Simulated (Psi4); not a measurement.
# M06-L/3-21G (sweep point 2) run of SiH3Br (SiBrH3)

What is the vertical ionisation energy of SiH3Br (SiBrH3) at M06-L/3-21G (sweep point 2)? The job is set up through a Python script.

The calculation is run with Psi4 1.11.

4 further runs of the same task are left out: 2 that didn't finish, 2 set aside as unsound or not needed.

**What is known from experiment.**

All values here refer to gaseous SiH₃Br and are taken from reference compilations.

Microwave spectroscopy gives the Si–Br bond length. One compilation lists 2.210 Å [4]; another lists 2.209 Å [3], an old value that is labelled as an equilibrium length but is probably an effective one. An effective length includes zero-point motion and would normally exceed the minimum-energy distance by a few thousandths of an ångström, more than the difference between the two entries.

Four of the molecule's six fundamentals, all from vibrational spectroscopy, are given here. The two Si–H stretches nearly coincide, with the symmetric ν₁ (a₁) at 2200 cm⁻¹ and the degenerate ν₄ (e) at 2196 cm⁻¹ [2]. The symmetric SiH₃ deformation ν₂ (a₁) lies at 930 cm⁻¹, and the Si–Br stretch ν₃ (a₁) at 430 cm⁻¹ [2]. These are observed transitions, not harmonic frequencies. Anharmonicity matters most for the Si–H stretches, whose harmonic wavenumbers lie higher by roughly 80 cm⁻¹, far more than the separation of ν₁ and ν₄.

Gas-phase measurement of the electric dipole moment gives a total of 1.33 ± 0.03 D [1].

Photoelectron spectroscopy of the gas gives a Si 2p binding energy of 108.0 eV [5], quoted as one energy for the 2p level as a whole.

Sources

[1] a printed reference work, on gas-phase electric dipole moments of inorganic molecules
[2] a printed reference work, on vibrational frequencies of small polyatomic molecules
[3] a printed reference work, on microwave rotational spectra and molecular bond lengths
[4] a printed reference work, on gas-phase molecular structures of inorganic molecules
[5] a printed reference work, on core-level binding energies from photoelectron spectroscopy

The runs below aren't set against these values.

## (1) Starting point

SiH3Br has 5 atoms, charge 0, and is taken as a singlet. As SMILES, `[H][Si]([H])([H])Br`. Geometry: relaxed at GFN2-xTB.

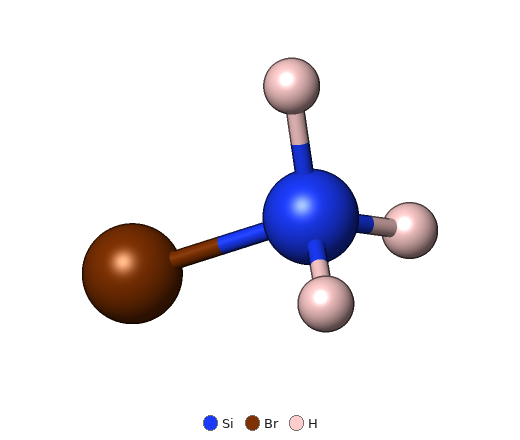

The structure, seen from a chosen angle (silicon blue, bromine brown, hydrogen pink).

## (2) The energy at M06-L/3-21G (sweep point 2)

Contents of calc.py:

```python
import psi4

psi4.set_memory('1600 MB')
psi4.set_num_threads(1)
psi4.core.set_output_file('run.log', False)

geom = psi4.geometry("""
0 1
Si    -0.001670     0.001880    -0.207420
Br     0.013160    -0.019750     2.002820
H      1.396060     0.010900    -0.606440
H     -0.707900     1.215780    -0.582090
H     -0.699650    -1.208820    -0.606880
symmetry c1
""")

options = {'basis': '3-21G', 'puream': True, 'scf_type': 'pk', 'dft_radial_points': 99, 'dft_spherical_points': 590}
psi4.set_options(options)

e = psi4.energy("M06-L")
print(f'M06-L energy: {e:.10f} Eh')
```

The run is started by

```sh
$ python calc.py
```

run.log:

```text
[...]
  Running in c1 symmetry.
[...]
  Nuclear repulsion =  152.061548320894701
[...]
  Multiplicity = 1
[...]
  Nalpha       = 26
  Nbeta        = 26
[...]
    Number of basis functions: 41
[...]
   @RKS iter   1: -2851.33466317908278   -1.32736e+00   1.05794e-02 DIIS/ADIIS
[...]
   @RKS iter   7: -2851.42547091205415   -6.16228e-09   2.06376e-07 DIIS
[...]
    Orbital Energies [Eh]
    ---------------------
    Doubly Occupied:
       1A   -478.768427     2A    -65.352027     3A    -61.965093
       4A    -55.486886     5A    -55.483594     6A    -55.483593
       7A     -8.617254     8A     -6.357231     9A     -6.343671
      10A     -6.343668    11A     -5.228497    12A     -3.554898
      13A     -3.549878    14A     -3.549877    15A     -2.413021
      16A     -2.408949    17A     -2.408946    18A     -2.398906
      19A     -2.398904    20A     -0.739139    21A     -0.535141
      22A     -0.375516    23A     -0.375486    24A     -0.342320
      25A     -0.262196    26A     -0.262162
[...]
  @RKS Final Energy: -2851.42547091205415
   => Energetics <=
    Nuclear Repulsion Energy =            152.0615483208947012
    One-Electron Energy =               -4274.9355878139849665
    Two-Electron Energy =                1384.7741538271038735
    DFT Exchange-Correlation Energy =    -113.3255852460681297
    Empirical Dispersion Energy =           0.0000000000000000
    VV10 Nonlocal Energy =                  0.0000000000000000
    Total Energy =                      -2851.4254709120541520
[...]
 Multipole Moments:
 ------------------------------------------------------------------------------------
     Multipole            Electronic (a.u.)      Nuclear  (a.u.)        Total (a.u.)
 ------------------------------------------------------------------------------------
 L = 1.  Multiply by 2.5417464519 to convert [e a0] to [Debye]
 Dipole X            :          0.0656023           -0.0718286           -0.0062264
 Dipole Y            :         -0.0993738            0.1075018            0.0081280
 Dipole Z            :         10.0524356          -10.9102759           -0.8578403
 Magnitude           :                                                    0.8579014
[...]
```

The script printed:

```text
M06-L energy: -2851.4254709121 Eh
```

Wall time 5.1 s (1 thread of Intel Xeon 6975P-C (Granite Rapids), shared host); peak memory 0.8 GiB.

## (3) The doublet cation

Contents of run.py:

```python
import psi4

psi4.set_memory(1600000000)
psi4.set_num_threads(1)
psi4.core.set_output_file('brh3si.out', False)

m = psi4.geometry("""
1 2
Si    -0.001670     0.001880    -0.207420
Br     0.013160    -0.019750     2.002820
H      1.396060     0.010900    -0.606440
H     -0.707900     1.215780    -0.582090
H     -0.699650    -1.208820    -0.606880
symmetry c1
""")

psi4.set_options({
    'reference': 'uks',
    'puream': True,
    'scf_type': 'pk',
    'dft_radial_points': 99,
    'dft_spherical_points': 590,
    'maxiter': 150,
})

e, wfn = psi4.energy('m06-l/3-21G', molecule=m, return_wfn=True)
print(f'total energy {e:.8f} hartree = {e * 27.211386:.5f} eV')
```

The run is started by

```sh
$ python run.py
```

brh3si.out:

```text
[...]
  Running in c1 symmetry.
[...]
  Nuclear repulsion =  152.061548320894701
[...]
  Multiplicity = 2
[...]
  Nalpha       = 26
  Nbeta        = 25
[...]
    Number of basis functions: 41
[...]
   @UKS iter   1: -2851.00512925281919   -9.97823e-01   7.02706e-03 ADIIS/DIIS
[...]
   @UKS iter  16: -2851.03347154123912   -9.38635e-08   3.05371e-07 DIIS
[...]
   @S^2 Observed:                7.520389278E-01
[...]
    Orbital Energies [Eh]
    ---------------------
    Alpha Occupied:
       1A   -479.105499     2A    -65.583562     3A    -62.300317
       4A    -55.823961     5A    -55.820764     6A    -55.817559
       7A     -8.951043     8A     -6.690990     9A     -6.684444
      10A     -6.671330    11A     -5.462666    12A     -3.790256
      13A     -3.784134    14A     -3.782165    15A     -2.748570
      16A     -2.747727    17A     -2.738010    18A     -2.733579
      19A     -2.731684    20A     -1.060218    21A     -0.776931
      22A     -0.632478    23A     -0.616972    24A     -0.605665
      25A     -0.572924    26A     -0.542432
    Alpha Virtual:
[...]
  @UKS Final Energy: -2851.03347154123912
   => Energetics <=
    Nuclear Repulsion Energy =            152.0615483208947012
    One-Electron Energy =               -4259.5486302964327479
    Two-Electron Energy =                1369.4415352869687013
    DFT Exchange-Correlation Energy =    -112.9879248526698916
    Empirical Dispersion Energy =           0.0000000000000000
    VV10 Nonlocal Energy =                  0.0000000000000000
    Total Energy =                      -2851.0334715412391233
[...]
 Multipole Moments:
 ------------------------------------------------------------------------------------
     Multipole            Electronic (a.u.)      Nuclear  (a.u.)        Total (a.u.)
 ------------------------------------------------------------------------------------
 L = 1.  Multiply by 2.5417464519 to convert [e a0] to [Debye]
 Dipole X            :          0.1950767           -0.0718286            0.1232481
 Dipole Y            :         -0.0893225            0.1075018            0.0181793
 Dipole Z            :          9.5431465          -10.9102759           -1.3671293
 Magnitude           :                                                    1.3727939
[...]
```

On the terminal:

```text
total energy -2851.03347154 hartree = -77580.57229 eV
```

Wall time 11 s (1 thread of Intel Xeon 6975P-C (Granite Rapids), shared host); peak memory 0.8 GiB.

## (4) Outcome

At M06-L/3-21G (sweep point 2):

| quantity | value |
| --- | --- |
| singlet SiH3Br: total energy | -2851.42547 Eh |
| singlet SiH3Br: dipole moment | 2.18 D |
| singlet SiH3Br: HOMO energy | -7.13 eV |
| singlet SiH3Br: LUMO energy | -0.52 eV |
| singlet SiH3Br: HOMO–LUMO gap | 6.61 eV |
| doublet cation: total energy | -2851.03347 Eh |
| doublet cation: HOMO energy (highest over α and β) | -14.34 eV |
| doublet cation: LUMO energy (lowest over α and β) | -14.12 eV |
| doublet cation: ⟨S²⟩ | 0.752 |
| vertical ionisation energy (to the doublet cation) | 10.667 eV |

The vertical ionisation energy comes to 10.67 eV (1029 kJ/mol). The negative HOMO energy of the first species, 7.13 eV, lies 3.53 eV below that difference.
